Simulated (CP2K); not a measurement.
**LiI (SMILES [Li][I]): PM6**

Aim: the vertical ionisation energy of LiI at PM6, from 2 runs. 

The calculation is run with CP2K 2026.2.

5 further runs of the same task are left out: 2 that didn't finish, 3 set aside as unsound or not needed.

**What is known from experiment.**

Lithium iodide, free LiI molecule

The values below are compiled reference values for the diatomic molecule in the gas phase, not for the rock-salt solid. In the $X\,^1\Sigma^+$ ground state the equilibrium bond length from molecular spectroscopy is $2.392$ Å [2], given elsewhere as $2.39$ Å [3]. The rotational constant $B_e$ is $0.4432\ \mathrm{cm^{-1}}$ [2], which matches this bond length for $^{7}\mathrm{Li}^{127}\mathrm{I}$.

The harmonic wavenumber $\omega_e$ is $498.2\ \mathrm{cm^{-1}}$ [2], and the stretching wavenumber of $498\ \mathrm{cm^{-1}}$ tabulated elsewhere [1] is the same harmonic constant, not the observed fundamental. A calculated harmonic value compares directly with $\omega_e$; anharmonicity puts the observed fundamental lower, by roughly $7\ \mathrm{cm^{-1}}$.

For the electric dipole moment, the tabulated values are $7.39$ D [3], $7.428$ D [4] and $7.43$ D [5], a spread of about $0.04$ D. The lowest appears to be the dipole moment at the equilibrium bond length, whereas the other two correspond to the vibrational ground state, so the difference is largely one of definition.

The bond dissociation energy is $347\ \mathrm{kJ\,mol^{-1}}$ [6]. Spin-orbit coupling matters here, because it lowers the ground level of the free iodine atom much more than it lowers the closed-shell molecule. A calculation that omits it therefore overestimates the dissociation energy, by roughly $30\ \mathrm{kJ\,mol^{-1}}$. Zero-point vibration makes the dissociation energy at absolute zero smaller than the static well depth by a further $3\ \mathrm{kJ\,mol^{-1}}$ or so.

The nuclear quadrupole coupling constant $eqQ$ of $^{127}\mathrm{I}$ is tabulated as $-198.2$ MHz [8], and its magnitude as $198.15$ MHz [7]. Both are old values, and later measurements give a slightly smaller magnitude, by roughly 2 %, so these values should not be used to judge a calculated electric field gradient more closely than that.

Sources

[1] a printed reference work, on vibrational frequencies versus valence and coordination number
[2] a printed reference work, on spectroscopic constants of diatomic molecules
[3] a printed reference work, on thermodynamic properties and molecular dipole moments tables
[4] a printed reference work, on electric dipole moments of small molecules
[5] a printed reference work, on bond lengths and dipole moments of small molecules
[6] a printed reference work, on melting points, boiling points and bond dissociation energies
[7] a printed reference work, on nuclear quadrupole coupling in diatomic halides
[8] a printed reference work, on nuclear quadrupole coupling constants in molecules

This is context; the session makes no direct comparison.

## 1. Starting point

The species is LiI (2 atoms), meant as a singlet with charge 0. As SMILES, `[Li][I]`. Geometry: the measured bond length.

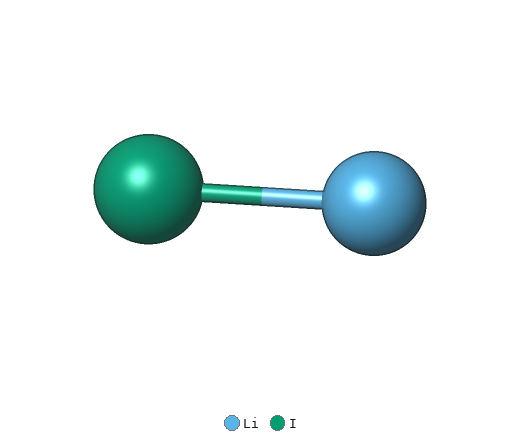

Viewed from a chosen angle; lithium blue, iodine teal.

## 2. Energy and gradient at PM6

File molecule.xyz:

```xyz
2

Li     0.000000     0.000000     0.000000
I      0.000000     0.000000     2.391924
```

File calc.inp:

```
&GLOBAL
 PROJECT calc
 RUN_TYPE ENERGY_FORCE
 PRINT_LEVEL MEDIUM
&END GLOBAL
&FORCE_EVAL
 METHOD QUICKSTEP
 &DFT
  CHARGE 0
  MULTIPLICITY 1
  ! Quickstep
  &QS
   METHOD PM6
   EPS_DEFAULT 1.0E-10
   &SE
    &COULOMB
     CUTOFF [angstrom] 50
     RC_RANGE [angstrom] 0
    &END COULOMB
    &EXCHANGE
     CUTOFF [angstrom] 50
     RC_RANGE [angstrom] 0
    &END EXCHANGE
   &END SE
  &END QS
  &POISSON
   PERIODIC NONE
   POISSON_SOLVER ANALYTIC
  &END POISSON
  ! SCF settings
  &SCF
   SCF_GUESS ATOMIC
   EPS_SCF 1.0E-07
   MAX_SCF 80
   &DIAGONALIZATION
    ALGORITHM STANDARD
   &END DIAGONALIZATION
   &MIXING
    METHOD DIRECT_P_MIXING
    ALPHA 0.4
   &END MIXING
  &END SCF
  ! extra output
  &PRINT
   &MOMENTS
    PERIODIC F
    REFERENCE COM
    MAX_MOMENT 1
   &END MOMENTS
   &MO ON
    ENERGIES T
    OCCUPATION_NUMBERS T
    NDIGITS 6
    &EACH
     QS_SCF 0
    &END EACH
    ADD_LAST NUMERIC
   &END MO
   &HIRSHFELD OFF
   &END HIRSHFELD
  &END PRINT
 &END DFT
 &SUBSYS
  ! vacuum box
  &CELL
   ABC [angstrom] 12 12 14.4
   PERIODIC NONE
  &END CELL
  &TOPOLOGY
   COORD_FILE_NAME molecule.xyz
   COORD_FILE_FORMAT XYZ
   &CENTER_COORDINATES
   &END CENTER_COORDINATES
  &END TOPOLOGY
 &END SUBSYS
 ! extra output
 &PRINT
  &FORCES ON
  &END FORCES
 &END PRINT
&END FORCE_EVAL
```

Started as:

```bash
OMP_NUM_THREADS=1 cp2k.psmp calc.inp > calc.out
```

Output:

```text
CP2K| version string:                                       CP2K version 2026.2
[...]
 GLOBAL| Method name                                                        CP2K
[...]
 GLOBAL| Run type                                                   ENERGY_FORCE
[...]
                             - Atoms:                                          2
[...]
                             - Spherical basis functions:                     13
[...]
 Number of electrons:                                                          8
[...]
     1 P_Mix/Diag. 0.40E+00    0.0     0.24979113        -8.7533935410 -8.75E+00
[...]
    19 DIIS/Diag.  0.21E-07    0.0     0.00000003        -9.4168354456 -3.02E-14
  *** SCF run converged in    19 steps ***
  Core-core repulsion energy [eV]:                             36.30237244737651
  Core Hamiltonian energy [eV]:                              -449.66352651033503
  Two-electron integral energy [eV]:                          314.23206007550914
  Electronic energy [eV]:                                    -292.54749647258041
  Total energy [eV]:                                         -256.24512402520395
  Atomic reference energy [eV]:                               255.61078387207584
  Heat of formation [kcal/mol]:                               -14.62823260189687
[...]
 SE_DIPOLE| Moment [Debye]         -0.00000000      -0.00000000       8.60577197
 SE_DIPOLE| Derivative [a.u.]       0.00000000       0.00000000       0.00000000
 ENERGY| Total FORCE_EVAL ( QS ) energy [hartree]             -9.416835445635165
 FORCES| Atomic forces [hartree/bohr]
 FORCES|   Atom     x               y               z               |f|
 FORCES|      1  3.12418154E-17 -2.01242179E-17 -1.91689619E-02   1.91689619E-02
 FORCES|      2 -3.12418154E-17  2.01242179E-17  1.91689619E-02   1.91689619E-02
 FORCES| Sum     0.00000000E+00  0.00000000E+00  0.00000000E+00
 FORCES| Total atomic force                                       0.00000000E+00
[...]
```

Run time: 1 s. Hardware: 1 thread of Intel Xeon 6975P-C (Granite Rapids), shared host; peak memory 0.19 GiB.

## 3. The doublet cation, same level

molecule.xyz is that of step 2.

File molecule.inp:

```
&global
   project molecule
   run_type ENERGY_FORCE
   print_level MEDIUM
&end global

&force_eval
   method Quickstep
   &dft
      charge 1
      multiplicity 2
      lsd T
      &qs
         method PM6
         eps_default 1.0E-10
         &se
            &coulomb
               cutoff [angstrom] 50
               rc_range [angstrom] 0
            &end coulomb
            &exchange
               cutoff [angstrom] 50
               rc_range [angstrom] 0
            &end exchange
         &end se
      &end qs
      ! no periodic images
      &poisson
         periodic NONE
         poisson_solver ANALYTIC
      &end poisson
      ! self-consistent field
      &scf
         scf_guess ATOMIC
         eps_scf 1.0E-07
         max_scf 100
         added_mos 8
         &diagonalization
            algorithm STANDARD
         &end diagonalization
         &mixing
            method DIRECT_P_MIXING
            alpha 0.4
         &end mixing
      &end scf
      ! extra output
      &print
         &moments
            periodic F
            reference COM
            max_moment 1
         &end moments
         &mo ON
            energies T
            occupation_numbers T
            ndigits 6
            &each
               qs_scf 0
            &end each
            add_last NUMERIC
         &end mo
         &hirshfeld OFF
         &end hirshfeld
      &end print
   &end dft
   ! structure
   &subsys
      &cell
         abc 12 12 14.4
         periodic NONE
      &end cell
      &topology
         coord_file_name molecule.xyz
         coord_file_format XYZ
         &center_coordinates
         &end center_coordinates
      &end topology
   &end subsys
   ! extra output
   &print
      &forces ON
      &end forces
   &end print
&end force_eval
```

Started as:

```bash
OMP_NUM_THREADS=1 cp2k.psmp -i molecule.inp > molecule.out 2>&1
```

Output:

```text
CP2K| version string:                                       CP2K version 2026.2
[...]
 GLOBAL| Method name                                                        CP2K
[...]
 GLOBAL| Run type                                                   ENERGY_FORCE
[...]
                             - Atoms:                                          2
[...]
                             - Spherical basis functions:                     13
[...]
 Number of electrons:                                                          4
[...]
     1 P_Mix/Diag. 0.40E+00    0.0     0.49995345       -10.0538342559 -1.01E+01
[...]
    16 DIIS/Diag.  0.18E-07    0.0     0.00000003        -9.1215433627 -2.13E-14
  *** SCF run converged in    16 steps ***
  Core-core repulsion energy [eV]:                             36.30237244737651
  Core Hamiltonian energy [eV]:                              -397.42837391922268
  Two-electron integral energy [eV]:                          225.83236733051058
  Electronic energy [eV]:                                    -284.51219025396739
  Total energy [eV]:                                         -248.20981780659091
  Atomic reference energy [eV]:                               255.61078387207584
  Heat of formation [kcal/mol]:                               170.67034547755611
[...]
 SE_DIPOLE| Moment [Debye]          0.00000000       0.00000000       9.00963390
 SE_DIPOLE| Derivative [a.u.]       0.00000000       0.00000000       0.00000000
 ENERGY| Total FORCE_EVAL ( QS ) energy [hartree]             -9.121543362697718
 FORCES| Atomic forces [hartree/bohr]
 FORCES|   Atom     x               y               z               |f|
 FORCES|      1  3.47674124E-17  3.55499471E-17 -4.36401318E-02   4.36401318E-02
 FORCES|      2 -3.47674124E-17 -3.55499471E-17  4.36401318E-02   4.36401318E-02
 FORCES| Sum     0.00000000E+00  0.00000000E+00  0.00000000E+00
 FORCES| Total atomic force                                       0.00000000E+00
[...]
```

It took 1 s on 1 thread of Intel Xeon 6975P-C (Granite Rapids), shared host; peak memory 0.19 GiB.

## 4. Results

At PM6:

| quantity | value |
| --- | --- |
| singlet LiI: total energy | -9.41684 Eh |
| singlet LiI: dipole moment | 8.61 D |
| singlet LiI: HOMO energy | -8.24 eV |
| singlet LiI: heat of formation at this unrelaxed shape | -14.6 kcal/mol |
| singlet LiI: largest force on an atom | 0.986 eV/Å |
| doublet cation: total energy | -9.12154 Eh |
| doublet cation: HOMO energy (highest over α and β) | -15.11 eV |
| doublet cation: LUMO energy (lowest over α and β) | -7.86 eV |
| doublet cation: heat of formation at this unrelaxed shape | 170.7 kcal/mol |
| doublet cation: largest force on an atom | 2.244 eV/Å |
| vertical ionisation energy (to the doublet cation) | 8.035 eV |

In words: Removing an electron at fixed nuclei costs 8.04 eV (775 kJ/mol). The largest force (singlet LiI) is 0.99 eV/Å: the shape isn't a stationary point for this species at this level.
